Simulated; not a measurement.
# SiF2 (SMILES F[Si]F): levels of theory compared

We compute a comparison of 5 runs (SVWN5/STO-3G, UPBE/STO-3G, UPBE0/STO-3G, CCSDTQ/STO-3G, CCSD/STO-3G) of SiF2. 

The results are computed with an electronic-structure code.

36 further runs of the same task are left out: 4 that didn't finish, 32 set aside as unsound or not needed.

**What is known from experiment.**

The species is the free difluorosilylene molecule, with a singlet ground state, X ¹A₁. All values are taken from reference works.

Geometry offers the most direct comparison. Microwave spectroscopy gives an equilibrium Si–F distance of 1.590 Å and an equilibrium F–Si–F angle of 100.8° [5], which correspond to the minimum of a calculated potential surface. The effective r₀ angle is 101.0° [4]. The rotational constants A₀ = 1.021, B₀ = 0.294 and C₀ = 0.228 cm⁻¹ [4] belong to the ground vibrational level, so constants computed from a static geometry differ from them by vibrational averaging.

For the gas, the symmetric stretch is given as 853 cm⁻¹ and the bend as 344 cm⁻¹ [3]. A second compilation puts the bend at 345 cm⁻¹, listed with matrix data but possibly from gas-phase work, and the symmetric and antisymmetric stretches of the matrix-isolated molecule at 851.5 and 864.6 cm⁻¹ [2]. These are observed fundamentals. Harmonic frequencies should lie above them, by roughly 10 cm⁻¹ for the stretches and less for the bend. The matrix values also contain a shift due to the host, which a calculation on the free molecule leaves out.

The electric dipole moment of the singlet is 1.23 ± 0.02 D [1].

Two excited states have r₀ structures from electronic spectroscopy. The triplet ³B₁ has a bond length of 1.586 Å and an angle of 113.1°, and the singlet ¹B₁ has 1.601 Å and 115.9° [3]. The origin T₀₀ of the triplet lies 26319.478 cm⁻¹ above the ground state [3]. It connects the lowest vibrational levels of the two states, so its counterpart is the adiabatic energy difference corrected for the change in zero-point energy, not the vertical excitation energy. The singlet A ¹B₁ is excited from the ground state at 225 nm in laser-induced fluorescence on fluorine-containing plasmas [6]. That wavelength marks a vibronic transition and is likewise no measure of the vertical energy.

The enthalpy of formation is much less settled. The values for the gas are −638 ± 6 kJ/mol at 298 K [9], −619 ± 17 kJ/mol from tensimetric work [7], −587.85 kJ/mol [8] and −582 kJ/mol from transpiration measurements [7]. The first two agree within their uncertainties. The last two are older values and carry less weight. With 56 kJ/mol between the extremes, the set can expose a gross error in a computed enthalpy but cannot rank good methods.

The first ionisation energy of 11.29 ± 0.1 eV, from retarding-potential-difference electron impact [10], is an old threshold. Later values are lower, near 10.8 eV, and it is a poor target for calculation.

Sources

[1] a printed reference work, on gas-phase electric dipole moments of inorganic molecules
[2] a printed reference work, on vibrational frequencies of triatomic metal halides
[3] a printed reference work, on spectroscopy of triatomic heavy carbene analogs
[4] a printed reference work, on rotational constants and geometry of small molecules
[5] a printed reference work, on gas-phase molecular structures of inorganic molecules
[6] a printed reference work, on laser-induced fluorescence detection of plasma species
[7] a printed reference work, on structures and heats of formation of silylenes
[8] a printed reference work, on thermochemical and exergy tables of inorganic chemicals
[9] a printed reference work, on enthalpies of formation of free radicals
[10] a printed reference work, on ionization and appearance potentials of silicon compounds

The runs below aren't set against these values.

## 1. The structure to begin with

SiF2: 3 atoms, total charge 0, spin state singlet. SMILES: `F[Si]F`. The F2–Si1 distance was set to 3.235 Å, away from the relaxed value. At this shape a bond of the SMILES string is far longer than usual.

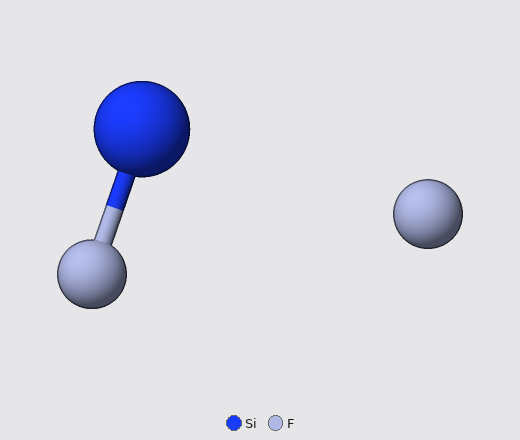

Viewed from a chosen angle; silicon blue, fluorine light blue.

## 2. A single-point energy at SVWN5/STO-3G (run 1)

job.yaml

```yaml
crystal:
  periodic: [false, false, false]
  atoms:
    - symbol: Si
      position_ang: [-1.157500, 0.001980, -1.870190]
    - symbol: F
      position_ang: [1.165930, -0.017340, 0.380560]
    - symbol: F
      position_ang: [-2.331870, 0.034680, -0.761140]
basis:
  gaussian: {orbitals: STO-3G}
hamiltonian: {xc: {name: SVWN5}}
accuracy: high
```

Run with:

```
$ dft run job.yaml --threads 1 --pin off --max-ram 2610MiB --events-out events.jsonl --progress --plain --runs-dir runs
```

Log:

```text
Warning: RAYON_NUM_THREADS=1 ignored (pool sized by the plan → 1); use --threads N
Functional definition: SVWN5
  name "SVWN5"
  exchange = slater_x
  correlation = vwn5_c
304 factors; integrals over basis functions are off by at most 2.4e-8 eV
mean field evaluation 1: about -13058.4109 eV, gradient 1.5e1 eV
mean field evaluation 2: about -12695.6648 eV, gradient 1.8e1 eV
mean field evaluation 4: about -13054.8244 eV, gradient 3.7e1 eV
mean field evaluation 8: about -13067.3070 eV, gradient 3.5e0 eV
mean field evaluation 16: about -13067.3374 eV, gradient 2.1e-8 eV
mean field evaluation 32: about -13067.1835 eV, gradient 9.9e-3 eV
mean field evaluation 64: about -13067.2356 eV, gradient 3.7e-1 eV
mean field evaluation 96: about -13067.2918 eV, gradient 3.7e-1 eV
mean field -13067.33737242 eV, -480.2157910771 hartree, gradient 2.1e-8 eV, S^2 0.000000; 9 other end points of the search recorded, 0 dependent functions left out
reference -13067.33737364 eV, -480.2157911220 hartree; 16, 16 occupied and 3, 3 virtual orbitals, 304 factors
Total energy: -13067.33737364 eV, -480.2157911220 hartree
```

It took 1.8 s on 1 thread of Arm Neoverse V1, shared host; peak memory 0.086 GiB.

## 3. The energy at UPBE/STO-3G (run 2)

in.yaml

```yaml
crystal:
  periodic: [false, false, false]
  atoms:
    - {symbol: Si, position_ang: [-1.157500, 0.001980, -1.870190]}
    - {symbol: F, position_ang: [1.165930, -0.017340, 0.380560]}
    - {symbol: F, position_ang: [-2.331870, 0.034680, -0.761140]}
basis:
  gaussian:
    orbitals: STO-3G
magnetization:
  spin_polarized: true
hamiltonian:
  xc: {name: PBE}
accuracy: high
```

Run with:

```
$ dft run in.yaml --threads 1 --pin off --max-ram 2610MiB --events-out events.jsonl --progress --plain --runs-dir runs
```

Log (excerpt; [...] marks lines left out):

```text
Warning: RAYON_NUM_THREADS=1 ignored (pool sized by the plan → 1); use --threads N
Functional definition: PBE
  name "PBE"
[...]
304 factors; integrals over basis functions are off by at most 2.4e-8 eV
[...]
mean field -13126.04449960 eV, -482.3732382076 hartree, gradient 8.6e-9 eV, S^2 0.657645; 17 other end points of the search recorded, 0 dependent functions left out
reference -13126.04450089 eV, -482.3732382554 hartree; 16, 16 occupied and 3, 3 virtual orbitals, 304 factors
Total energy: -13126.04450089 eV, -482.3732382554 hartree
```

Wall time 11 s (1 thread of Arm Neoverse V1, shared host); peak memory 0.12 GiB.

Runs 3 to 4 aren't shown in full; the table further down has their settings and results.

## 4. The energy at CCSD/STO-3G (run 5)

molecule.yaml

```yaml
crystal:
  periodic: [false, false, false]
  atoms:
    - symbol: Si
      position_ang: [-1.157500, 0.001980, -1.870190]
    - symbol: F
      position_ang: [1.165930, -0.017340, 0.380560]
    - symbol: F
      position_ang: [-2.331870, 0.034680, -0.761140]
basis:
  gaussian:
    orbitals: STO-3G
correlation:
  method: ccsd
  frozen_orbitals: {F: 1, Si: 5}
accuracy: high
scf:
  omitted_lower_state_checks: [cluster_reference, increment]
```

Run with:

```
$ dft run molecule.yaml --threads 1 --pin off --max-ram 2610MiB --events-out events.jsonl --progress --plain --runs-dir runs
```

Log:

```text
Warning: RAYON_NUM_THREADS=1 ignored (pool sized by the plan → 1); use --threads N
[... 13 lines left out ...]
7 core orbitals not correlated: weight in the atoms' cores, before any rotation towards them, 1.000 or more for the frozen orbitals, at most 0.000 for the correlated occupied ones
[... 45 lines left out ...]
WARN: these amplitudes may be one of several solutions (largest doubles amplitude 0.94, level shift 13.36 eV)
Total energy: -13105.11467035 eV, -481.6040811696 hartree
Checks for a lower state left out: cluster_reference, increment
```

Wall time 0.28 s (1 thread of Arm Neoverse V1, shared host).

## 5. The series

| run | level | frozen core orbitals | energy (Eh) | wall time |
| --- | --- | --- | --- | --- |
| 1 | SVWN5/STO-3G | – | -480.215791 | 1.8 s |
| 2 | UPBE/STO-3G | – | -482.373238 | 11 s |
| 3 | UPBE0/STO-3G | – | -482.447998 | 3.6 s |
| 4 | CCSDTQ/STO-3G | 7 | -481.614340 | 25 s |
| 5 | CCSD/STO-3G | 7 | -481.604081 | 0.28 s |

## 6. What came out

| quantity | value |
| --- | --- |
| run 5: total energy | -481.60408 Eh |
| run 5: correlation energy (7 core orbitals frozen) | -249.1 mEh |
| run 5: T1 diagnostic | 0.081 |

**Reading.** Totals of different functionals can't be ranked against each other. In run 5 the T1 diagnostic is large, so a single reference may not serve. In runs 4, 5 the log says that unrestricted orbitals would lower the reference, so the values rest on an unstable closed-shell determinant (other closed-shell runs at this shape may share the fault). In runs 1, 2, 3, 4, 5 the basis is minimal, so the values are rough. In runs 1, 5 a closed-shell determinant meets a far-stretched bond, which it describes badly. Spin contamination of the reference: run 3 ⟨S²⟩ = 0.87, run 2 ⟨S²⟩ = 0.66. Where it is this large, the reference is a mixture of spin states, and values that rest on it are in doubt. All runs together took 42 s, the longest 25 s.
